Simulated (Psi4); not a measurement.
# SiH4 (silane) at OMP2/cc-pVTZ (density fitting for correlation)

What is the energy change on altering one bond length of SiH4 (silane) at OMP2/cc-pVTZ (density fitting for correlation)? 

The calculation is run with Psi4 1.11.

2 further runs of the same task are left out: 1 that didn't finish, 1 set aside as unsound or not needed.

**Experimental background.**

All values here are for the gas-phase molecule and come from reference works, so they suit general comparison rather than fine tests. The Si–H bond length is given as 1.480 ± 0.005 Å [3], with 1.479 Å [1] and 1.481 Å [2] beside it.

The vibrational fundamentals include the symmetric stretch ν₁ (a₁) at 2187.0 cm⁻¹, the antisymmetric stretch ν₃ (t₂) at 2190.6 cm⁻¹ and the bend ν₄ (t₂) at 914.2 cm⁻¹ [7]. Anharmonicity puts the observed stretches roughly 80 cm⁻¹ below harmonic frequencies, far more than the gap between the two.

The standard enthalpy of formation of the gas is 34.3 kJ/mol [4]; another compilation gives 8.2 kcal/mol at 298.15 K [6], which is the same value within rounding. Relative to a static reaction energy from solid silicon and H₂, zero-point motion raises the enthalpy by about 20 kJ/mol, and thermal terms at room temperature lower it by about 10 kJ/mol.

The first ionisation energy is 11.00 ± 0.02 eV [10]. This corresponds to the adiabatic threshold; vertical ionisation lies more than 1 eV higher, because the cation distorts strongly from the tetrahedral shape.

For the Si 2p core level, Rydberg series limits in soft X-ray absorption lie at 107.2 eV (2p₃/₂) and 107.8 eV (2p₁/₂) [9]. The difference of 0.6 eV is the spin-orbit splitting. Photoelectron spectroscopy gives a Si 2p binding energy of 107.1 eV [12], slightly below both limits.

Gas-kinetic measurements give Arrhenius activation energies for hydrogen abstraction. For attack by CF₃ they are 4.9 kcal/mol with SiH₄ and 6.0 kcal/mol with SiD₄; for CH₃ they are 6.9 and 8.2 kcal/mol [8]. Deuteration thus raises the activation energy by 1.1 and 1.3 kcal/mol, in the direction expected from the lower zero-point energy of the Si–D bond. These are fitted rate parameters, not classical barrier heights.

The remaining values are less secure. The bend ν₂ (e) is listed at 974.6 cm⁻¹ [7], a little above the usual value of about 970 cm⁻¹. Stretching frequencies of 2180 cm⁻¹ (symmetric) and 2183 cm⁻¹ (antisymmetric) [1] are old and several cm⁻¹ too low. A formation enthalpy of 30.54 kJ/mol [5] is likewise an older figure, below the now usual 34 kJ/mol. The average dipole polarizability of 5.44 × 10⁻²⁴ cm³ [11] is unusually high, the usual value being about 4.8 × 10⁻²⁴ cm³.

Sources

[1] a printed reference work, on XH stretching frequencies of simple hydrides
[2] a printed reference work, on equilibrium geometries of small hydride molecules
[3] a printed reference work, on bond lengths and angles of inorganic molecules
[4] a printed reference work, on standard thermodynamic data of inorganic substances
[5] a printed reference work, on standard thermochemical data of inorganic and organic substances
[6] a printed reference work, on standard thermochemical properties of inorganic compounds
[7] a printed reference work, on vibrational frequencies of small polyatomic molecules
[8] a printed reference work, on gas-phase hydrogen abstraction by radicals from silanes
[9] a printed reference work, on synchrotron absorption and photoionization spectroscopy of molecules
[10] a printed reference work, on ionisation energies of gas-phase atoms and small molecules
[11] a printed reference work, on average electric dipole polarizabilities of molecules
[12] a printed reference work, on core-level binding energies from photoelectron spectroscopy

This is context; the session makes no direct comparison.

**1. Starting point**

SiH4: 5 atoms, total charge 0, spin state singlet. As SMILES, `[SiH4]`. The shape is that of a PBE0-D4/def2-TZVP optimisation.

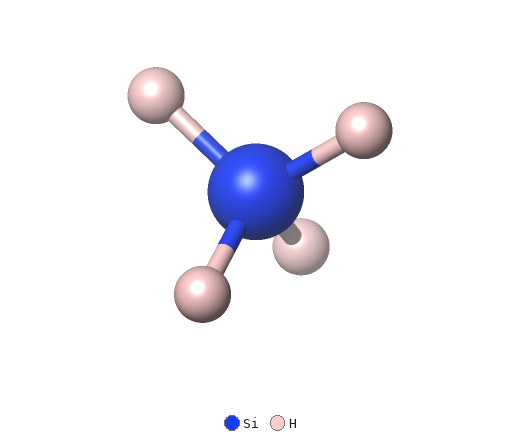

The structure, seen from a chosen angle (silicon blue, hydrogen pink).

**2. A single-point energy at OMP2/cc-pVTZ (density fitting for correlation)**

Contents of h4si.xyz:

```xyz
5
H4Si
Si     0.000000     0.000000    -0.000100
H      0.967600    -0.688400     0.890900
H     -1.331000     0.044900     0.656000
H     -0.105100    -0.740300    -1.282600
H      0.468500     1.383800    -0.264200
```

Contents of run_ase.py:

```python
import numpy as np
from ase.calculators.psi4 import Psi4
from ase.io import read

atoms = read('h4si.xyz')
calc = Psi4(atoms=atoms, method='omp2', basis='cc-pVTZ', memory='1600MB', num_threads=1, charge=0, multiplicity=1, label='h4si')
calc.psi4.set_options({'puream': True, 'e_convergence': 1e-09, 'd_convergence': 1e-08, 'scf_type': 'pk', 'num_frozen_docc': 5})
atoms.calc = calc

print(f'energy: {atoms.get_potential_energy():.6f} eV')
```

The run is started by

```bash
$ python run_ase.py
```

h4si.dat:

```text
[...]
  Running in c1 symmetry.
[...]
  Nuclear repulsion =   21.270588269772578
[...]
  Multiplicity = 1
[...]
  Nalpha       = 9
  Nbeta        = 9
[...]
    Number of basis functions: 90
[...]
   @RHF iter   1:  -291.23244544780960   -4.73326e-01   1.74341e-03 ADIIS/DIIS
[...]
   @RHF iter   8:  -291.26051242580667   -6.42331e-12   1.63580e-09 DIIS
[...]
    Orbital Energies [Eh]
    ---------------------
    Doubly Occupied:
       1A    -68.776888     2A     -6.126016     3A     -4.232013
       4A     -4.232012     5A     -4.232012     6A     -0.730100
       7A     -0.485842     8A     -0.485818     9A     -0.485800
[...]
  @RHF Final Energy:  -291.26051242580667
   => Energetics <=
    Nuclear Repulsion Energy =             21.2705882697725777
    One-Electron Energy =                -445.4891970819258518
    Two-Electron Energy =                 132.9580963863466252
    Total Energy =                       -291.2605124258066098
[...]
 Multipole Moments:
 ------------------------------------------------------------------------------------
     Multipole            Electronic (a.u.)      Nuclear  (a.u.)        Total (a.u.)
 ------------------------------------------------------------------------------------
 L = 1.  Multiply by 2.5417464519 to convert [e a0] to [Debye]
 Dipole X            :         -0.0000017            0.0000000           -0.0000017
 Dipole Y            :         -0.0000099            0.0000000           -0.0000099
 Dipole Z            :         -0.0006501            0.0004094           -0.0002408
 Magnitude           :                                                    0.0002410
[...]
	Warning: cc_lambda option is changed to TRUE
	For this residual convergence, default PCG convergence is:     1.00e-07
[...]
	DF-MP2 Total Energy (a.u.)         :  -291.40362632228948
[...]
	DF-MP2 Total Energy (a.u.)         :  -291.40461060502679
[...]
	DF-OMP2 Total Energy (a.u.)        :  -291.40461060502855
[...]
```

On the terminal:

```text
energy: -7929.523348 eV
```

It took 8.1 s on 1 thread of Intel Xeon Platinum 8275CL at 3.00GHz (Skylake/Cascade Lake), shared host; peak memory 0.54 GiB.

**3. The distorted shape, same level**

Contents of job.py:

```python
import psi4

psi4.set_memory(1600000000)
psi4.set_num_threads(1)
psi4.set_output_file('psi4.out', False)

m = psi4.geometry("""
0 1
Si
H 1 1.484596
H 1 1.484602 2 109.45802
H 1 1.484553 2 109.4747 3 -119.99887
H 1 2.6723 4 109.47908 2 120.00376
symmetry c1
""")

psi4.set_options({
    'reference': 'rhf',
    'puream': True,
    'e_convergence': 1e-09,
    'd_convergence': 1e-08,
    'scf_type': 'pk',
    'num_frozen_docc': 5,
})

E = psi4.energy("omp2/cc-pVTZ", molecule=m)
print(f'total energy {E:.8f} hartree = {E * 27.211386:.5f} eV')
```

The run is started by

```bash
$ python job.py
```

psi4.out:

```text
[...]
  Running in c1 symmetry.
[...]
  Nuclear repulsion =   18.856461159650692
[...]
  Multiplicity = 1
[...]
  Nalpha       = 9
  Nbeta        = 9
[...]
    Number of basis functions: 90
[...]
   @RHF iter   1:  -291.08854871237537   -5.80827e-01   1.70781e-03 DIIS/ADIIS
[...]
   @RHF iter   9:  -291.12244356329194   -4.60432e-12   3.31988e-09 DIIS
[...]
    Orbital Energies [Eh]
    ---------------------
    Doubly Occupied:
       1A    -68.848669     2A     -6.190671     3A     -4.296384
       4A     -4.296068     5A     -4.296068     6A     -0.735462
       7A     -0.515827     8A     -0.515788     9A     -0.339746
[...]
  @RHF Final Energy:  -291.12244356329194
   => Energetics <=
    Nuclear Repulsion Energy =             18.8564611596506921
    One-Electron Energy =                -439.8884444612597235
    Two-Electron Energy =                 129.9095397383171075
    Total Energy =                       -291.1224435632919381
[...]
 Multipole Moments:
 ------------------------------------------------------------------------------------
     Multipole            Electronic (a.u.)      Nuclear  (a.u.)        Total (a.u.)
 ------------------------------------------------------------------------------------
 L = 1.  Multiply by 2.5417464519 to convert [e a0] to [Debye]
 Dipole X            :         -1.6060258            0.7941818           -0.8118440
 Dipole Y            :          0.9263586           -0.4579767            0.4683819
 Dipole Z            :          0.6550585           -0.3238313            0.3312272
 Magnitude           :                                                    0.9940743
[...]
	Warning: cc_lambda option is changed to TRUE
	For this residual convergence, default PCG convergence is:     1.00e-07
[...]
	DF-MP2 Total Energy (a.u.)         :  -291.27323344582459
[...]
	DF-MP2 Total Energy (a.u.)         :  -291.27623707128959
[...]
	DF-OMP2 Total Energy (a.u.)        :  -291.27623707128805
[...]
```

The script printed:

```text
total energy -291.27623707 hartree = -7926.03012 eV
```

It took 9 s on 1 thread of Intel Xeon Platinum 8275CL at 3.00GHz (Skylake/Cascade Lake), shared host; peak memory 0.51 GiB.

**4. Outcome**

Level: OMP2/cc-pVTZ (density fitting for correlation), 5 core orbitals frozen.

```
                                                          quantity          value
                                         first shape: total energy  -291.40461 Eh
                  first shape: HOMO energy (Hartree–Fock orbitals)      -13.22 eV
                  first shape: LUMO energy (Hartree–Fock orbitals)        4.18 eV
                first shape: HOMO–LUMO gap (Hartree–Fock orbitals)       17.40 eV
          first shape: correlation energy (5 core orbitals frozen)     -144.1 mEh
                                     distorted shape: total energy  -291.27624 Eh
              distorted shape: HOMO energy (Hartree–Fock orbitals)       -9.24 eV
              distorted shape: LUMO energy (Hartree–Fock orbitals)        0.34 eV
            distorted shape: HOMO–LUMO gap (Hartree–Fock orbitals)        9.58 eV
      distorted shape: correlation energy (5 core orbitals frozen)     -153.8 mEh
energy change with the Si1–H5 bond stretched from 1.485 to 2.672 Å       3.493 eV
```

**Reading.** One bond (distorted shape) is far stretched, which a spin-restricted single reference describes badly; perturbation theory on it can break down and give far too much correlation. With the Si1–H5 bond stretched from 1.485 to 2.672 Å the energy rises by 3.49 eV (81 kcal/mol). The first shape isn't relaxed at this level, so the change isn't measured from a minimum. A restricted reference can't describe the breaking bond well at this length.
